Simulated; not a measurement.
# LaC2 (CaC2 type): from the first guess to the electronic structure, part 2 of 3

What volume does LaC2 (CaC2 type) take, and is it a metal or an insulator at this level? The pressure is brought towards zero step by step, and the electronic structure follows.

DFT HSE06, scalar-relativistic, plane waves, PAW (the target; the first runs use scalar-relativistic PBE). Earlier steps stand in the parts before.

## (3) First run at HSE06

input.yaml

```yaml
crystal:
  lattice:
    - [-1.9760216305, 1.9760216305, 3.2864565783]
    - [1.9760216305, -1.9760216305, 3.2864565783]
    - [1.9760216305, 1.9760216305, -3.2864565783]
  atoms:
    - { symbol: La, position: [0.0, 0.0, 0.0] }
    - { symbol: C, position: [0.4015119542, 0.4015119542, 0.0] }
    - { symbol: C, position: [0.5984880458, 0.5984880458, 0.0] }
basis:
  ecutwfc: 420
  ecutrho_ratio: 4
kpoints:
  mp_grid: { grid: [8, 8, 8] }
hamiltonian:
  xc: hse06
scf:
  occupations: { method: gaussian, width: 0.05 }
output:
  forces: true
  stress: true
  eigenvalues: true
```

Launch:

```
$ dft run input.yaml --threads 4 --pin off --max-ram 8192MiB --backend cpu --events-out ev --progress --plain --runs-dir out
```

Output, cut to the lines that bear on the results:

```text
Warning: output.stress: scf.convergence.dr2_threshold = 1e-7 eV (the SCF's general default) is looser than the 3e-10 eV advised for a printed stress (1e-10 eV for each atom of the cell: 3). What an SCF threshold leaves in a stress goes as its square root, and in the free energy as the [...]
Warning: output.stress: scf.exx.energy_threshold = 1e-6 eV is looser than the 3e-8 eV advised for a stress under a hybrid functional (1e-8 eV for each atom of the cell: 3). Every SCF of the exchange loop can meet its threshold on dr2 while the loop round them stops early: no threshold on [...]
Warning: RAYON_NUM_THREADS=4 ignored (pool sized by the plan → 4); use --threads N
[...]
Pseudopotentials: kind: paw
[...]
Free energy (F): -6757.034444 eV
Frozen-core exchange: fock
[...]
E sigma→0 (E₀):  -6757.034197 eV
Entropy (-TS):   -0.000495 eV (-0.165 meV/atom)
Fermi energy:    10.597136 eV
[...]
--- Forces (eV/Å), atoms counted from 1 ---
  atom   1  La    -0.00000000     0.00000000     0.00000000
  atom   2  C     -0.00000000     0.00000000     0.75639844
  atom   3  C      0.00000000     0.00000000    -0.75639844
[...]
--- Stress (GPa, compression-positive) ---
       -0.739063       0.000000       0.000000
        0.000000      -0.739063       0.000000
        0.000000       0.000000      -4.043005
  P = ⅓ Tr σ = -1.8404 GPa (-18.404 kbar)
--- Band table (eV; the first three rows and the last of 59) ---
  k-point 0: bands = ["-24.9851", "-7.3649", "-7.3649", "-7.2413", "-6.4774", "4.2845", "4.4275", "6.5620", "6.5620", "10.4221", "10.4221", "11.3012", "13.3371", "13.9478"]
[...]
```

Wall time 47 s (4 threads of Arm Neoverse V2, shared host); peak memory 3.6 GiB.

This gives: volume 17.110 Å³/atom, pressure -1.84 GPa, metallic.

## (4) Stepping to 16.900 Å³/atom, shape and atoms relaxed

input.yaml, as its differences from that of step 3:

```diff
@@ -2,5 +2,5 @@
   lattice:
-    - [-1.9760216305, 1.9760216305, 3.2864565783]
-    - [1.9760216305, -1.9760216305, 3.2864565783]
-    - [1.9760216305, 1.9760216305, -3.2864565783]
+    - [-1.9679069655, 1.9679069655, 3.2729605246]
+    - [1.9679069655, -1.9679069655, 3.2729605246]
+    - [1.9679069655, 1.9679069655, -3.2729605246]
   atoms:
@@ -22 +22,5 @@
   eigenvalues: true
+relax:
+  f_tol: 0.01
+  max_steps: 40
+  cell: { stress_tol: 0.1, fix: [volume] }
```

Launch:

```
$ dft run input.yaml --threads 4 --pin off --max-ram 8192MiB --backend cpu --events-out ev --progress --plain --runs-dir out
```

Output, cut to the lines that bear on the results:

```text
Warning: RAYON_NUM_THREADS=4 ignored (pool sized by the plan → 4); use --threads N
[...]
Pseudopotentials: kind: paw
Pseudopotential: La, paw, valence charge 11, recommended cutoff 420 eV (normal), La.paw
Pseudopotential: C, paw, valence charge 4, recommended cutoff 420 eV (normal), C.paw
Functional definition: HSE06
[...]
Crystal: 3 atoms, lattice volume = 50.700 Å³
[...]
  cell:  # Å, volume = 50.7002 Å³
    - [-1.9679685795787647, 1.9679685795787647, 3.2727555850569514]
    - [1.9679685795787647, -1.9679685795787647, 3.2727555850569514]
    - [1.9679685795787647, 1.9679685795787647, -3.2727555850569514]
  atoms:
    - { symbol: La, position: [7.591383886049983e-20, 7.59138388604997e-20, -1.2896005663003809e-34] }
    - { symbol: C, position: [0.4020596114811414, 0.4020596114811414, -1.0361726884948354e-36] }
    - { symbol: C, position: [0.5979403885188588, 0.5979403885188588, 1.1917849085327937e-34] }
```

Run time: 2.8 min. Hardware: 4 threads of Arm Neoverse V2, shared host; peak memory 3.4 GiB.

The steps of the relaxation:

```
step  energy from step 1 (meV/atom)  largest force component (eV/Å)  pressure (GPa)  volume (Å³/atom)
   1                            0.0                           0.476           -0.29            16.900
   2                           -0.5                           0.089            0.07            16.900
   3                           -0.6                           0.030            0.33            16.900
   4                           -0.6                           0.000            0.25            16.900
   5                           -0.6                           0.000            0.25            16.900
```

Step 1 is the start. Step 5 repeats the geometry before it on a plane-wave basis chosen anew for the final cell, which leaves the energy as it was. The run keeps the 16 symmetry operations that it found, so it can't reach a distortion that breaks them.

In short: volume 16.900 Å³/atom, pressure 0.25 GPa, a metal on this mesh.

## (5) The volume search in one table

```
step  level   mesh       relaxed  volume (Å³/atom)  pressure (GPa)
   2    PBE  8×8×8           all            17.110            0.00
   3  HSE06  8×8×8       nothing            17.110           -1.84
   4  HSE06  8×8×8  shape, atoms            16.900            0.25
```

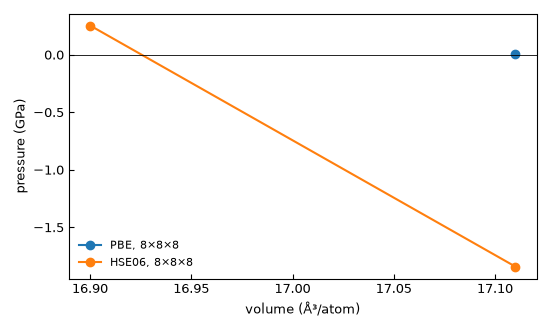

Pressure against volume, run by run.

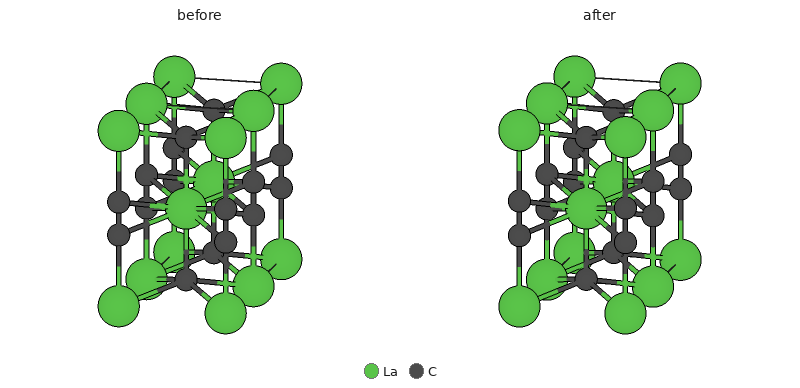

Before and after, drawn at the same scale. Drawn in the start's conventional cell.

How the cell compares, before and after:

| cell as typed | before | after | change |
| --- | --- | --- | --- |
| a (Å) | 4.300 | 4.296 | -0.1 % |
| b (Å) | 4.300 | 4.296 | -0.1 % |
| c (Å) | 4.300 | 4.296 | -0.1 % |
| α (°) | 125.00 | 125.47 | +0.48° |
| β (°) | 125.00 | 125.47 | +0.48° |
| γ (°) | 81.54 | 80.76 | -0.79° |
| volume (Å³/atom) | 17.121 | 16.900 | -1.3 % |
| shortest distance (Å) | 1.225 | 1.282 | +4.7 % |
| space group | I4/mmm | I4/mmm | same |

[end of part 2 of 3]
